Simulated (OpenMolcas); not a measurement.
# A workflow on As2 (SMILES [As]#[As])

We compute a series of 8 runs (UHF/def2-TZVPPD, CASSCF(6,6)/def2-TZVPPD, CASPT2(6,6)/def2-TZVPPD, CASPT2[IPEA 0](6,6)/def2-TZVPPD, SC-NEVPT2(6,6)/def2-TZVPPD, PC-NEVPT2(6,6)/def2-TZVPPD, MC-PDFT[tPBE](6,6)/def2-TZVPPD, MC-PDFT[ftPBE](6,6)/def2-TZVPPD) of As2. 

Program for the calculation: OpenMolcas 26.06.

**What is known from experiment.**

The values describe the free arsenic dimer and come from reference works. For the ground state, X ¹Σg⁺, the compiled equilibrium bond length is 2.103 Å [1] and the compiled harmonic frequency ωe is 429.6 cm⁻¹ [1]. Both refer to the minimum of the potential curve, so a computed bond length and harmonic frequency can be set directly beside them.

The dissociation energy is given as 3.96 eV [1], 91 kcal/mol [3] and 91.6 kcal/mol [4], the last being an old compiled value. The three agree to within 1 kcal/mol, but reference works often draw on the same measurements, so this need not be independent confirmation. The energy is that of breaking the whole triple bond, and the separated atoms have to be computed in their spin-polarised quartet ground state.

The first ionisation potential is compiled as 9.69 eV [2]. It is a difference in total energy between cation and molecule, not an orbital energy.

The enthalpy of formation of the gas from the elements is listed as 53.30 kcal/mol at 0 K [5] and 53.1 kcal/mol at 298.15 K [5]. These are old values and later evaluations are lower, so neither is a sound benchmark. The comparison would also test the description of solid arsenic, the reference state, as much as that of the molecule.

Sources

[1] a printed reference work, on molecular orbitals and spectroscopic parameters of dimers
[2] a printed reference work, on ionic radii, ionisation potentials and electron affinities
[3] a printed reference work, on polar covalent bond energies of small molecules
[4] a printed reference work, on covalent bond energies and electronegativity of elements
[5] a printed reference work, on standard thermochemical data for arsenic and barium compounds

The runs below aren't set against these values.

## 1. The structure to begin with

The species is As2 (2 atoms), meant as a singlet with charge 0. As SMILES, `[As]#[As]`. The As1–As2 distance was set to 2.716 Å, away from the relaxed value.

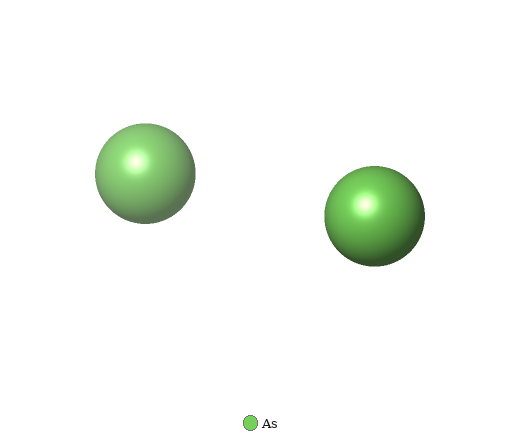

The structure, seen from a chosen angle (arsenic green).

## 2. A single-point energy at UHF/def2-TZVPPD (run 1)

The input, struct.xyz:

```xyz
2

As     0.000000     0.000000    -0.624210
As     0.000000     0.000000     2.091490
```

The input, step1.inp:

```
* As2 Hartree-Fock

&GATEWAY
  BasLib
  $CurrDir
  Coord
  struct.xyz
  Basis
  def2-TZVPPD
  Group
  NoSym

&SEWARD

&SCF
  UHF
  Scramble
  0.25
  PrOrbitals
  1
```

The basis set def2-TZVPPD is read from a file made from the Basis Set Exchange's data (not shown).

Run with:

```console
$ export MOLCAS_MEM=1860
$ pymolcas step1.inp > step1.log
```

What it wrote, cut to the lines that bear on the results:

```text
--- Start Module: gateway ---
[...]
--- Stop Module: gateway /rc=_RC_ALL_IS_WELL_ ---
--- Start Module: seward ---
[...]
      Basis functions          108
--- Stop Module: seward /rc=_RC_ALL_IS_WELL_ ---
[...]
--- Start Module: scf ---
[...]
       Convergence after  28 Iterations
[...]
::    Total SCF energy                              -4468.4043771992
[...]
      Total spin, S                                     1.0345352194
[...]
      Dipole Moment (debye):
      Origin of the operator (angstrom)=    0.0000    0.0000    0.7336
                   X=  5.7996E-07               Y=  2.1454E-06               Z= -1.2002E-05           Total=  1.2206E-05
      Quadrupole Moment (debye*angstrom):
[...]
--- Stop Module: scf /rc=_RC_ALL_IS_WELL_ ---
[...]
```

It took 14 s on 1 thread of Arm Neoverse V1, shared host; peak memory 0.63 GiB.

## 3. The energy at CASSCF(6,6)/def2-TZVPPD (run 2)

struct.xyz is that of step 2.

The input, step2.inp:

```
* As2 CASSCF

&GATEWAY
 BasLib=$CurrDir
 Coord=struct.xyz
 Basis=def2-TZVPPD
 Group=NoSym

&SEWARD

&RASSCF
 FileOrb=$CurrDir/step1.UnaOrb
 Spin=1
 Nactel=6 0 0
 Inactive=30
 Ras2=6
 OrbListing=Few
 OrbAppear=Compact
```

The basis set def2-TZVPPD is read from a file made from the Basis Set Exchange's data (not shown).

Run with:

```console
$ export MOLCAS_MEM=1860
$ pymolcas step2.inp > step2.log
```

What it wrote, cut to the lines that bear on the results:

```text
--- Start Module: gateway ---
[...]
--- Stop Module: gateway /rc=_RC_ALL_IS_WELL_ ---
--- Start Module: seward ---
[...]
      Basis functions          108
--- Stop Module: seward /rc=_RC_ALL_IS_WELL_ ---
[...]
--- Start Module: rasscf ---
[...]
      Number of active orbitals                  6
[...]
      Spin quantum number                      0.0
[...]
      Active orbitals                            6
[...]
      Number of CSFs                           175
[...]
      Number of root(s) required                 1
[...]
      Convergence after 11 iterations
[...]
      printout of CI-coefficients larger than  0.05 for root  1
      energy=   -4468.435861
      conf/sym  111111     Coeff  Weight
             1  222000  -0.77136 0.59500
            11  220200   0.31452 0.09892
            18  2udud0  -0.29184 0.08517
            26  u2du0d   0.14394 0.02072
            31  202020   0.31452 0.09892
            39  ud20ud  -0.14394 0.02072
[...]
      Natural orbitals and occupation numbers for root  1
      sym 1:   1.882000   1.590450   1.590450   0.409292   0.409292   0.118516
      ************************************************************************************************************************
      *                                                    Final results                                                     *
[...]
::    RASSCF root number  1 Total energy:  -4468.43586075
[...]
      Total electronic charge=   66.000000
      Total            charge=   -0.000000
[...]
      Dipole Moment (debye):
      Origin of the operator (angstrom)=    0.0000    0.0000    0.7336
                   X=  1.1659E-07               Y=  5.7228E-07               Z= -5.3800E-08           Total=  5.8650E-07
      Quadrupole Moment (debye*angstrom):
[...]
--- Stop Module: rasscf /rc=_RC_ALL_IS_WELL_ ---
[...]
```

It took 11 s on 1 thread of Arm Neoverse V1, shared host; peak memory 0.63 GiB.

Runs 3 to 7 aren't shown in full; the table further down has their settings and results.

## 4. A single-point energy at MC-PDFT[ftPBE](6,6)/def2-TZVPPD (run 8)

struct.xyz is that of step 3.

The input, step8.input:

```
* As2 MC-PDFT

&gateway
  baslib=$CurrDir
  coord=struct.xyz
  basis=def2-TZVPPD
  group=NoSym

&seward

&rasscf
  fileorb=$CurrDir/step2.RasOrb
  spin=1
  nactel=6 0 0
  inactive=30
  ras2=6
  orblisting=Few
  orbappear=Compact

&mcpdft
  ksdft=FT:PBE
```

The basis set def2-TZVPPD is read from a file made from the Basis Set Exchange's data (not shown).

Run with:

```console
$ export MOLCAS_MEM=1860
$ pymolcas step8.input > step8.log
```

What it wrote, cut to the lines that bear on the results:

```text
--- Start Module: gateway ---
[...]
--- Stop Module: gateway /rc=_RC_ALL_IS_WELL_ ---
[...]
      Basis functions          108
[...]
--- Start Module: rasscf ---
[...]
      Number of active orbitals                  6
[...]
      Spin quantum number                      0.0
[...]
      Active orbitals                            6
[...]
      Number of CSFs                           175
[...]
      Number of root(s) required                 1
[...]
      Convergence after  4 iterations
[...]
      printout of CI-coefficients larger than  0.05 for root  1
      energy=   -4468.435861
      conf/sym  111111     Coeff  Weight
             1  222000  -0.77136 0.59500
            11  220200   0.31451 0.09892
            18  2udud0  -0.29183 0.08516
            26  u2du0d   0.14394 0.02072
            31  202020   0.31451 0.09892
            39  ud20ud  -0.14394 0.02072
[...]
      Natural orbitals and occupation numbers for root  1
      sym 1:   1.882000   1.590449   1.590449   0.409293   0.409293   0.118516
      ************************************************************************************************************************
      *                                                    Final results                                                     *
[...]
::    RASSCF root number  1 Total energy:  -4468.43586075
[...]
      Total electronic charge=   66.000000
      Total            charge=   -0.000000
[...]
      Dipole Moment (debye):
      Origin of the operator (angstrom)=    0.0000    0.0000    0.7336
                   X=  7.4856E-09               Y=  3.9274E-08               Z= -8.6583E-09           Total=  4.0908E-08
      Quadrupole Moment (debye*angstrom):
[...]
--- Stop Module: rasscf /rc=_RC_ALL_IS_WELL_ ---
[...]
--- Start Module: mcpdft ---
[...]
 ###    WARNING: Deprecation warning: KSDF should be replaced                ###
 ###    with FUNC keyword                                                    ###
 ###############################################################################
[...]
::    MCPDFT root number  1 Total energy:  -4471.54533618
--- Stop Module: mcpdft /rc=_RC_ALL_IS_WELL_ ---
[...]
```

Wall time 8.4 s (1 thread of Arm Neoverse V1, shared host); peak memory 0.63 GiB.

## 5. All runs side by side

| run | level | scramble | active rule | energy (Eh) | dipole moment (D) of the reference | wall time |
| --- | --- | --- | --- | --- | --- | --- |
| 1 | UHF/def2-TZVPPD | 0.25 | – | -4468.404377 | 0.00 | 14 s |
| 2 | CASSCF(6,6)/def2-TZVPPD | – | uhf natural orbitals | -4468.435861 | 0.00 | 11 s |
| 3 | CASPT2(6,6)/def2-TZVPPD | – | uhf natural orbitals | -4468.857948 | 0.00 | 10 s |
| 4 | CASPT2[IPEA 0](6,6)/def2-TZVPPD | – | uhf natural orbitals | -4468.870359 | 0.00 | 11 s |
| 5 | SC-NEVPT2(6,6)/def2-TZVPPD | – | uhf natural orbitals | -4468.854372 | 0.00 | 9.3 s |
| 6 | PC-NEVPT2(6,6)/def2-TZVPPD | – | uhf natural orbitals | -4468.854698 | 0.00 | 9.3 s |
| 7 | MC-PDFT[tPBE](6,6)/def2-TZVPPD | – | uhf natural orbitals | -4470.987087 | 0.00 | 8.1 s |
| 8 | MC-PDFT[ftPBE](6,6)/def2-TZVPPD | – | uhf natural orbitals | -4471.545336 | 0.00 | 8.4 s |

## 6. Summary of results

| quantity | value |
| --- | --- |
| run 8, MC-PDFT[ftPBE](6,6)/def2-TZVPPD: total energy | -4471.54534 Eh |
| run 8, MC-PDFT[ftPBE](6,6)/def2-TZVPPD: dipole moment (CASSCF density) | 0.00 D |

Below the UHF energy at the same shape and in the same basis (def2-TZVPPD): CASSCF(6,6) -31.5 mEh; CASPT2(6,6) -453.6 mEh; CASPT2[IPEA 0](6,6) -466.0 mEh; SC-NEVPT2(6,6) -450.0 mEh; PC-NEVPT2(6,6) -450.3 mEh. Active-space methods hold only the correlation inside their space unless a perturbation or CI step follows. Spin contamination of the reference: run 1 ⟨S²⟩ = 2.10. Where it is this large, the reference is a mixture of spin states, and values that rest on it are in doubt. All runs together took 80 s, the longest 14 s.
